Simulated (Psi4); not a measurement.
# LiF (SMILES [Li][F]): wB97X/cc-pVTZ

Aim: the vertical singlet–triplet gap of LiF at wB97X/cc-pVTZ, from 2 runs. Input form: a QCSchema input.

The results are computed with Psi4 1.11.

1 further run of the same task is left out (it didn't finish).

**What is known from experiment.**

These values describe the gas-phase molecule, not the rock-salt crystal, and are taken from reference works.

Molecular spectroscopy gives a harmonic wavenumber ωe of 910.3 cm⁻¹ and a rotational constant Be of 1.345 cm⁻¹ for the X ¹Σ⁺ ground state [9]. Both fit the common isotopologue ⁷Li¹⁹F; with ⁶Li the first would be about 6% higher and the second about 12% higher. The counterpart of ωe is a computed harmonic wavenumber, not an anharmonic fundamental.

For the structure, one compilation gives an equilibrium distance of 1.56 Å [7] and another a bond length of 1.564 Å [8]. The second figure also follows from Be with the masses of ⁷Li and ¹⁹F.

The electric dipole moment is given as 6.3 D [2], 6.33 D [3] and 21.11 × 10⁻³⁰ C m [1]. The last two are the same value in different units, to within rounding.

In thermochemistry, the bond energy is put at 135.8 kcal/mol [4], 138 kcal/mol [6] and 573 kJ/mol [5], the last falling between the other two. These energies refer to separation into neutral atoms, although the molecule is strongly ionic near its equilibrium distance. Their spread of about 2 kcal/mol makes them a coarse test of a calculation.

For the gas-phase reaction Li + HF → LiF + H, the energy change is −0.95 kcal/mol with zero-point energy included and +3.50 kcal/mol without it [10]. The sign changes because the stiff vibration of HF holds much more zero-point energy than that of LiF. A difference of bare electronic energies therefore belongs beside the positive value.

Sources

[1] a printed reference work, on ionic bonding in gas-phase alkali halide molecules
[2] a printed reference work, on supercell quantum mechanical methods for crystal defects
[3] a printed reference work, on bond lengths and dipole moments of small molecules
[4] a printed reference work, on bonding in heteronuclear diatomic molecules
[5] a printed reference work, on melting points, boiling points and bond dissociation energies
[6] a printed reference work, on polar covalence and bond energies of gaseous halides
[7] a printed reference work, on thermodynamic properties and molecular dipole moments tables
[8] a printed reference work, on calculated and experimental geometries of small molecules
[9] a printed reference work, on spectroscopic constants of diatomic molecules
[10] a printed reference work, on ab initio potential surface of lithium-hydrogen fluoride reaction

The runs below aren't set against these values.

## (1) The structure to begin with

LiF has 2 atoms, charge 0, and is taken as a singlet. SMILES: `[Li][F]`. The shape is that of a PBE0-D4/def2-TZVP optimisation.

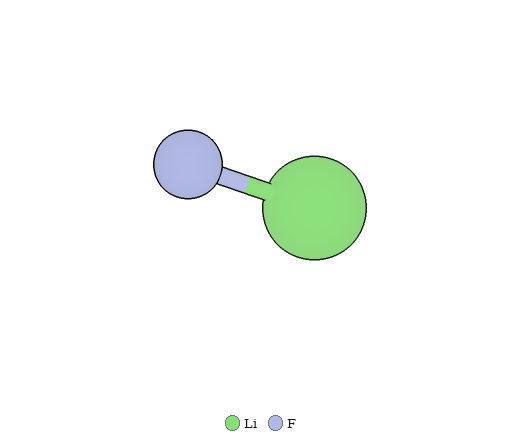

Viewed from a chosen angle; lithium green, fluorine light blue.

## (2) A single-point energy at wB97X/cc-pVTZ

Contents of fli.json:

```json
{
 "schema_name": "qcschema_input",
 "schema_version": 1,
 "molecule": {
  "schema_name": "qcschema_molecule",
  "schema_version": 2,
  "symbols": ["Li", "F"],
  "geometry": [-1.25559073, 0.41265949, -0.65186103, 1.25559073, -0.41265949, 0.65186103],
  "molecular_charge": 0,
  "molecular_multiplicity": 1,
  "fix_symmetry": "c1",
  "fix_com": true,
  "fix_orientation": true
 },
 "driver": "energy",
 "model": {
  "method": "wb97x",
  "basis": "cc-pVTZ"
 },
 "keywords": {
  "puream": true,
  "e_convergence": 1e-09,
  "d_convergence": 1e-08,
  "scf_type": "pk",
  "dft_radial_points": 99,
  "dft_spherical_points": 590
 }
}
```

Command:

```
psi4 --qcschema fli.json -n 1 --memory 2200MB
```

stdout:

```text
[...]
  Running in c1 symmetry.
[...]
  Nuclear repulsion =    9.160769995074576
[...]
  Multiplicity = 1
[...]
  Nalpha       = 6
  Nbeta        = 6
[...]
    Number of basis functions: 60
[...]
   @RKS iter   1:  -107.28715133266526   -4.88391e-01   1.11084e-02 ADIIS/DIIS
[...]
   @RKS iter  10:  -107.43849820788994   -2.88480e-12   3.51808e-09 DIIS
[...]
    Orbital Energies [Eh]
    ---------------------
    Doubly Occupied:
       1A    -24.571846     2A     -2.094703     3A     -1.117486
       4A     -0.400470     5A     -0.386053     6A     -0.386053
[...]
  @RKS Final Energy:  -107.43849820788994
   => Energetics <=
    Nuclear Repulsion Energy =              9.1607699950745758
    One-Electron Energy =                -169.3179096409788542
    Two-Electron Energy =                  61.6189537886395158
    DFT Exchange-Correlation Energy =      -8.9003123506251818
    Empirical Dispersion Energy =           0.0000000000000000
    VV10 Nonlocal Energy =                  0.0000000000000000
    Total Energy =                       -107.4384982078899355
[...]
 Multipole Moments:
 ------------------------------------------------------------------------------------
     Multipole            Electronic (a.u.)      Nuclear  (a.u.)        Total (a.u.)
 ------------------------------------------------------------------------------------
 L = 1.  Multiply by 2.5417464519 to convert [e a0] to [Debye]
 Dipole X            :         -9.6153094            7.5335444           -2.0817650
 Dipole Y            :          3.1601449           -2.4759569            0.6841880
 Dipole Z            :         -4.9919495            3.9111662           -1.0807833
 Magnitude           :                                                    2.4433484
[...]
```

The result, in JSON:

```text
{
 "driver": "energy",
 "model": {
  "method": "wb97x",
  "basis": "cc-pVTZ"
 },
 "success": true,
 "return_result": -107.43849820788994,
 "properties": {
  "calcinfo_nbasis": 60,
  "calcinfo_nmo": 60,
  "calcinfo_nalpha": 6,
  "calcinfo_nbeta": 6,
  "calcinfo_natom": 2,
  "nuclear_repulsion_energy": 9.160769995074576,
  "return_energy": -107.43849820788994,
  "scf_one_electron_energy": -169.31790964097885,
  "scf_two_electron_energy": 61.618953788639516,
  "scf_xc_energy": -8.900312350625182,
  "scf_dipole_moment": [-2.081765021468814, 0.6841879854107553, -1.0807832988003985],
  "scf_total_energy": -107.43849820788994,
  "scf_iterations": 10
 }
}
```

It took 12 s on 1 thread of Intel Xeon at 2.50GHz (Skylake/Cascade Lake), shared host; peak memory 0.53 GiB.

## (3) The triplet: energy and forces at U-wB97X/cc-pVTZ

Contents of fli.json:

```json
{
  "schema_name": "qcschema_input",
  "schema_version": 1,
  "molecule": {
    "schema_name": "qcschema_molecule",
    "schema_version": 2,
    "symbols": ["Li", "F"],
    "geometry": [-1.25559073, 0.41265949, -0.65186103, 1.25559073, -0.41265949, 0.65186103],
    "molecular_charge": 0,
    "molecular_multiplicity": 3,
    "fix_symmetry": "c1",
    "fix_com": true,
    "fix_orientation": true
  },
  "driver": "gradient",
  "model": {
    "method": "wb97x",
    "basis": "cc-pVTZ"
  },
  "keywords": {
    "reference": "uks",
    "puream": true,
    "e_convergence": 1e-09,
    "d_convergence": 1e-08,
    "scf_type": "pk",
    "dft_radial_points": 99,
    "dft_spherical_points": 590,
    "maxiter": 100,
    "scf_properties": ["WIBERG_LOWDIN_INDICES", "QUADRUPOLE", "LOWDIN_CHARGES"]
  }
}
```

Command:

```
psi4 --qcschema fli.json -n 1 --memory 2200MB
```

stdout:

```text
[...]
  Running in c1 symmetry.
[...]
  Nuclear repulsion =    9.160769995074576
[...]
  Multiplicity = 3
[...]
  Nalpha       = 7
  Nbeta        = 5
[...]
    Number of basis functions: 60
[...]
   @UKS iter   1:  -107.18226335685040   -3.83503e-01   2.24573e-03 DIIS/ADIIS
[...]
   @UKS iter  11:  -107.18911534357687   -1.04592e-11   2.89574e-09 DIIS
[...]
   @S^2 Observed:                2.001717998E+00
[...]
    Orbital Energies [Eh]
    ---------------------
    Alpha Occupied:
       1A    -24.959346     2A     -2.131305     3A     -1.481644
       4A     -0.793039     5A     -0.722645     6A     -0.708042
       7A     -0.177071
    Alpha Virtual:
       8A      0.021092     9A      0.023839    10A      0.031950
      11A      0.107523    12A      0.110817    13A      0.120167
      14A      0.160331    15A      0.192422    16A      0.192442
      17A      0.206354    18A      0.211945    19A      0.237260
      20A      0.417560    21A      0.420123    22A      0.477803
      23A      0.486320    24A      0.486436    25A      0.500273
[...]
  @UKS Final Energy:  -107.18911534357687
   => Energetics <=
    Nuclear Repulsion Energy =              9.1607699950745758
    One-Electron Energy =                -166.0225018716544412
    Two-Electron Energy =                  58.4280878937309609
    DFT Exchange-Correlation Energy =      -8.7554713607279790
    Empirical Dispersion Energy =           0.0000000000000000
    VV10 Nonlocal Energy =                  0.0000000000000000
    Total Energy =                       -107.1891153435768729
[...]
 Multipole Moments:
 ------------------------------------------------------------------------------------
     Multipole            Electronic (a.u.)      Nuclear  (a.u.)        Total (a.u.)
 ------------------------------------------------------------------------------------
 L = 1.  Multiply by 2.5417464519 to convert [e a0] to [Debye]
 Dipole X            :         -6.4034987            7.5335444            1.1300457
 Dipole Y            :          2.1045588           -2.4759569           -0.3713982
 Dipole Z            :         -3.3244840            3.9111662            0.5866822
 Magnitude           :                                                    1.3263242
 L = 2.  Multiply by 1.3450342976 to convert [e a0^2] to [Debye ang]
 Quadrupole XX       :        -31.5532039           18.9180970          -12.6351069
 Quadrupole XY       :          6.9467658           -6.2175772            0.7291886
[...]
  -Total Gradient:
     Atom            X                  Y                   Z
    ------   -----------------  -----------------  -----------------
       1        0.064121019150    -0.021073863026     0.033289504764
       2       -0.064093636973     0.021064863664    -0.033275288846
[...]
```

The result, in JSON:

```text
{
 "driver": "gradient",
 "model": {
  "method": "wb97x",
  "basis": "cc-pVTZ"
 },
 "success": true,
 "return_result": [0.06412101914957317, -0.02107386302585569, 0.033289504763644305, -0.06409363697300079, 0.021064863664450106, -0.033275288846255364],
 "properties": {
  "calcinfo_nbasis": 60,
  "calcinfo_nmo": 60,
  "calcinfo_nalpha": 7,
  "calcinfo_nbeta": 5,
  "calcinfo_natom": 2,
  "nuclear_repulsion_energy": 9.160769995074576,
  "return_energy": -107.18911534357687,
  "return_gradient": [0.06412101914957317, -0.02107386302585569, 0.033289504763644305, -0.06409363697300079, 0.021064863664450106, -0.033275288846255364],
  "scf_one_electron_energy": -166.02250187165444,
  "scf_two_electron_energy": 58.42808789373096,
  "scf_xc_energy": -8.755471360727979,
  "scf_dipole_moment": [1.1300457121552094, -0.37139816033449247, 0.5866822239700773],
  "scf_total_energy": -107.18911534357687,
  "scf_total_gradient": [0.06412101914957317, -0.02107386302585569, 0.033289504763644305, -0.06409363697300079, 0.021064863664450106, -0.033275288846255364],
  "scf_iterations": 11
 }
}
```

Run time: 23 s. Hardware: 1 thread of Intel Xeon at 2.50GHz (Skylake/Cascade Lake), shared host; peak memory 0.51 GiB.

## (4) Summary of results

At wB97X/cc-pVTZ:

| quantity | value |
| --- | --- |
| singlet: total energy | -107.43850 Eh |
| singlet: dipole moment | 6.21 D |
| singlet: HOMO energy | -10.51 eV |
| singlet: LUMO energy | 0.23 eV |
| singlet: HOMO–LUMO gap | 10.74 eV |
| triplet: total energy | -107.18912 Eh |
| triplet: dipole moment | 3.37 D |
| triplet: HOMO energy (highest over α and β) | -4.82 eV |
| triplet: ⟨S²⟩ | 2.002 |
| triplet: largest force on an atom | 3.870 eV/Å |
| vertical energy of the triplet above the singlet | 6.786 eV |

At this shape the triplet lies 6.79 eV (655 kJ/mol) above the singlet.
